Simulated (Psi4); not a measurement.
**SbH3 (stibine) at SCAN/def2-SVP (core potential, sweep point 6)**

Aim: the vertical singlet–triplet gap of SbH3 (stibine) at SCAN/def2-SVP (core potential, sweep point 6), from 2 runs. The job is set up through a Python script.

The results are computed with Psi4 1.11.

6 further runs of the same task are left out: 2 that didn't finish, 4 set aside as unsound or not needed.

**What is known from experiment.**

The values are for the gas and come from reference works. The best established concern the shape of the molecule, a threefold-symmetric pyramid with bond angles close to 90°. Microwave spectroscopy gives an Sb–H bond length of 1.704 Å and an H–Sb–H angle of 91.6° [6]. Other compiled bond lengths are 1.7073 ± 0.0025 Å [5] and, as an effective ground-state (r₀) length, 1.71 Å [4]. Other compiled angles are 91.5° [9] and 91.7° [8]. Among these values the lengths span 0.006 Å and the angles 0.2°. The compiled rotational constant is 2.94 cm⁻¹ [4]. It fits this geometry if it refers to rotation about an axis perpendicular to the threefold axis; the constant about the threefold axis itself would be near 2.8 cm⁻¹.

The four fundamentals are equally well placed. Infrared/Raman spectroscopy of the gas puts the symmetric Sb–H stretch ν₁ at 1891 cm⁻¹ and the degenerate stretch ν₃ at 1894 cm⁻¹, so the two nearly coincide [12]. The same source gives 782 cm⁻¹ for the symmetric deformation ν₂ and 831 cm⁻¹ for the degenerate deformation ν₄ [12]. The compiled values 781.5 and 830.9 cm⁻¹ [10] are the same to within rounding. In SbD₃, ν₄ falls to 593 cm⁻¹ [11], lower by a factor of about 1.4, as expected for a motion carried almost wholly by the light atoms.

The first ionisation energy is 9.54 ± 0.03 eV [7], and the ultraviolet absorption has a maximum at 197 nm [13], or about 6.3 eV. The bond dissociation energy for H₂Sb–H is given as 288.3 kJ/mol [13]; the source heads it as a well depth, but it appears to be a dissociation enthalpy near 298 K. Against a static calculation, anharmonicity places the observed stretching fundamentals some 70 cm⁻¹ below the harmonic wavenumbers, and zero-point energy places the H₂Sb–H dissociation energy at 0 K roughly 20 kJ/mol below the well depth; the enthalpy at 298 K lies roughly 6 kJ/mol above the 0 K value.

The electric dipole moment is small. A compiled value of 0.116 D goes back to work of 1951 [15], and the 0.12 D given elsewhere [14] agrees with it to two figures.

The nuclear quadrupole coupling constants e²Qq are also old, from work of 1955. For SbH₃ they are 458.7 ± 0.8 MHz for ¹²¹Sb and 586.0 ± 0.8 MHz for ¹²³Sb [15]. For SbD₃ they are 465.4 ± 0.8 and 592.8 ± 0.8 MHz [15]. Deuteration thus raises the constant by nearly 7 MHz for either nucleus, well beyond the quoted uncertainties. In both species the ¹²³Sb constant is larger by rather more than a quarter, in keeping with the larger quadrupole moment of that nucleus.

The least settled quantity here is the enthalpy of formation of the gas from the elements. The compiled values of 34.681 kcal/mol at 298.15 K [1] and 145.11 kJ/mol [3] are the same figure in different units. Another compiled value at 298.15 K is 34 kcal/mol [2], lower by about 0.7 kcal/mol, which is more than rounding explains.

Sources

[1] a printed reference work, on standard thermochemical properties of inorganic compounds
[2] a printed reference work, on standard thermodynamic data of elements and inorganic compounds
[3] a printed reference work, on standard thermodynamic data of inorganic and small organic substances
[4] a printed reference work, on rotational constants and geometries of four-atomic molecules
[5] a printed reference work, on bonding and structure of organoarsenic and organoantimony compounds
[6] a printed reference work, on gas-phase molecular structures of inorganic molecules
[7] a printed reference work, on ionisation energies of gas-phase atoms and small molecules
[8] a printed reference work, on bond lengths and angles of gas-phase molecules
[9] a printed reference work, on XH stretching frequencies of simple hydrides
[10] a printed reference work, on vibrational frequencies and rotational constants of small molecules
[11] a printed reference work, on vibrational frequencies of pyramidal XH3 molecules
[12] a printed reference work, on spectroscopy and analysis of organoarsenic and related compounds
[13] a printed reference work, on structure and properties of AH3 type molecules
[14] a printed reference work, on dielectric and dipole properties of inorganic substances
[15] a printed reference work, on properties of arsenic, antimony and bismuth trihydrides

The runs below aren't set against these values.

### Step 1. Starting point

The species is SbH3 (4 atoms), meant as a singlet with charge 0. SMILES: `[SbH3]`. Geometry: relaxed at PBE0-D4/def2-TZVP.

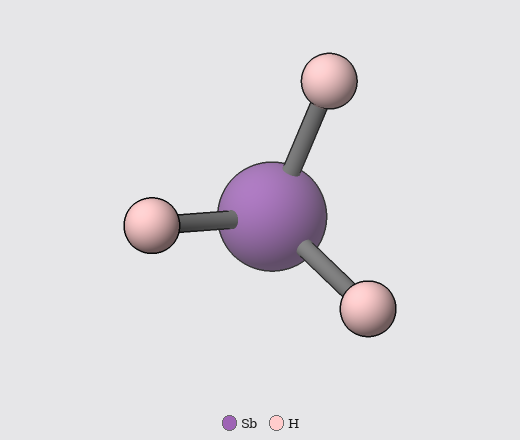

Viewed from a chosen angle; antimony purple, hydrogen pink.

### Step 2. The energy at SCAN/def2-SVP (core potential, sweep point 6)

The input, job.py:

```python
import psi4

psi4.set_memory('1600 MB')
psi4.set_num_threads(1)
psi4.core.set_output_file('run.log', False)

m = psi4.geometry("""
0 1
Sb     0.456300    -0.309800    -0.464500
H      0.843900     0.072200     1.153900
H     -1.039100    -0.984400     0.008900
H     -0.261000     1.221900    -0.698300
symmetry c1
""")

psi4.set_options({
    'puream': True,
    'scf_type': 'pk',
    'dft_radial_points': 99,
    'dft_spherical_points': 590,
})

result = psi4.energy("scan/def2-SVP", molecule=m)
print(f'total energy {result:.8f} hartree = {result * 27.211386:.5f} eV')
```

Command:

```sh
$ python job.py
```

run.log:

```text
[...]
    !!!  WARNING: ECP capability is in beta. Please check occupations closely.  !!!
[...]
  Running in c1 symmetry.
[...]
  Nuclear repulsion =   22.034308890304267
[...]
  Multiplicity = 1
[...]
  Nalpha       = 13
  Nbeta        = 13
[...]
    Number of basis functions: 41
[...]
   @RKS iter   1:  -242.00337674895809   -1.69834e+00   9.26788e-03 ADIIS/DIIS
[...]
   @RKS iter   7:  -242.09597881636810   -8.22502e-09   2.20977e-07 DIIS
[...]
    Orbital Energies [Eh]
    ---------------------
    Doubly Occupied:
       1A     -5.662982     2A     -3.883512     3A     -3.883508
       4A     -3.877261     5A     -1.236558     6A     -1.236557
       7A     -1.231558     8A     -1.231556     9A     -1.228458
      10A     -0.550653    11A     -0.318011    12A     -0.317926
      13A     -0.246189
[...]
  @RKS Final Energy:  -242.09597881636810
   => Energetics <=
    Nuclear Repulsion Energy =             22.0343088903042670
    One-Electron Energy =                -465.6177518895381695
    Two-Electron Energy =                 222.0140022497381835
    DFT Exchange-Correlation Energy =     -20.5265380668723765
    Empirical Dispersion Energy =           0.0000000000000000
    VV10 Nonlocal Energy =                  0.0000000000000000
    Total Energy =                       -242.0959788163681026
[...]
 Multipole Moments:
 ------------------------------------------------------------------------------------
     Multipole            Electronic (a.u.)      Nuclear  (a.u.)        Total (a.u.)
 ------------------------------------------------------------------------------------
 L = 1.  Multiply by 2.5417464519 to convert [e a0] to [Debye]
 Dipole X            :          2.7557840           -2.7196881            0.0360960
 Dipole Y            :         -1.8712802            1.8464553           -0.0248250
 Dipole Z            :         -2.8056465            2.7687143           -0.0369322
 Magnitude           :                                                    0.0572991
[...]
```

The script printed:

```text
total energy -242.09597882 hartree = -6587.76713 eV
```

It took 8.1 s on 1 thread of Intel Xeon Platinum 8488C (Sapphire Rapids), shared host; peak memory 0.87 GiB.

### Step 3. The triplet, same level

The input, calc.py:

```python
import psi4

psi4.set_memory('1600 MB')
psi4.set_num_threads(1)
psi4.core.set_output_file('h3sb.out', False)

molecule = psi4.geometry("""
0 3
Sb     0.456300    -0.309800    -0.464500
H      0.843900     0.072200     1.153900
H     -1.039100    -0.984400     0.008900
H     -0.261000     1.221900    -0.698300
symmetry c1
""")

psi4.set_options({
    'basis': 'def2-SVP',
    'reference': 'uks',
    'puream': True,
    'scf_type': 'pk',
    'dft_radial_points': 99,
    'dft_spherical_points': 590,
    'maxiter': 150,
})

result, w = psi4.energy("scan", molecule=molecule, return_wfn=True)
print(f'total energy {result:.8f} hartree = {result * 27.211386:.5f} eV')
```

Command:

```sh
$ python calc.py
```

h3sb.out:

```text
[...]
    !!!  WARNING: ECP capability is in beta. Please check occupations closely.  !!!
[...]
  Running in c1 symmetry.
[...]
  Nuclear repulsion =   22.034308890304267
[...]
  Multiplicity = 3
[...]
  Nalpha       = 14
  Nbeta        = 12
[...]
    Number of basis functions: 41
[...]
   @UKS iter   1:  -241.81571965768126   -1.51069e+00   8.76011e-03 DIIS/ADIIS
[...]
   @UKS iter  15:  -241.90541539606821    2.99040e-07   9.25516e-07 DIIS
[...]
   @S^2 Observed:                2.006988063E+00
[...]
    Orbital Energies [Eh]
    ---------------------
    Alpha Occupied:
       1A     -5.696860     2A     -3.921125     3A     -3.916544
       4A     -3.908433     5A     -1.274178     6A     -1.273585
       7A     -1.268782     8A     -1.263156     9A     -1.261691
      10A     -0.583383    11A     -0.343238    12A     -0.340215
      13A     -0.308237    14A     -0.069809
    Alpha Virtual:
      15A     -0.052752    16A      0.010407    17A      0.230964
      18A      0.236380    19A      0.238262    20A      0.259064
      21A      0.278952    22A      0.279961    23A      0.310238
      24A      0.403422    25A      0.418792    26A      0.527806
[...]
  @UKS Final Energy:  -241.90541539606821
   => Energetics <=
    Nuclear Repulsion Energy =             22.0343088903042670
    One-Electron Energy =                -464.6981571699226947
    Two-Electron Energy =                 221.2847949826972922
    DFT Exchange-Correlation Energy =     -20.5263620991470646
    Empirical Dispersion Energy =           0.0000000000000000
    VV10 Nonlocal Energy =                  0.0000000000000000
    Total Energy =                       -241.9054153960682072
[...]
 Multipole Moments:
 ------------------------------------------------------------------------------------
     Multipole            Electronic (a.u.)      Nuclear  (a.u.)        Total (a.u.)
 ------------------------------------------------------------------------------------
 L = 1.  Multiply by 2.5417464519 to convert [e a0] to [Debye]
 Dipole X            :          2.8571231           -2.7196881            0.1374350
 Dipole Y            :         -1.9269202            1.8464553           -0.0804649
 Dipole Z            :         -2.8708933            2.7687143           -0.1021790
 Magnitude           :                                                    0.1892182
[...]
```

The script printed:

```text
total energy -241.90541540 hartree = -6582.58163 eV
```

Run time: 19 s. Hardware: 1 thread of Intel Xeon Platinum 8488C (Sapphire Rapids), shared host; peak memory 0.87 GiB.

### Step 4. Outcome

At SCAN/def2-SVP (core potential, sweep point 6):

```
                                        quantity          value
                           singlet: total energy  -242.09598 Eh
                          singlet: dipole moment         0.15 D
                            singlet: HOMO energy       -6.70 eV
                            singlet: LUMO energy       -0.51 eV
                          singlet: HOMO–LUMO gap        6.19 eV
                           triplet: total energy  -241.90542 Eh
                          triplet: dipole moment         0.48 D
     triplet: HOMO energy (highest over α and β)       -1.90 eV
                                   triplet: ⟨S²⟩          2.007
vertical energy of the triplet above the singlet       5.185 eV
```

**Reading.** At this shape the triplet lies 5.19 eV (120 kcal/mol) above the singlet.
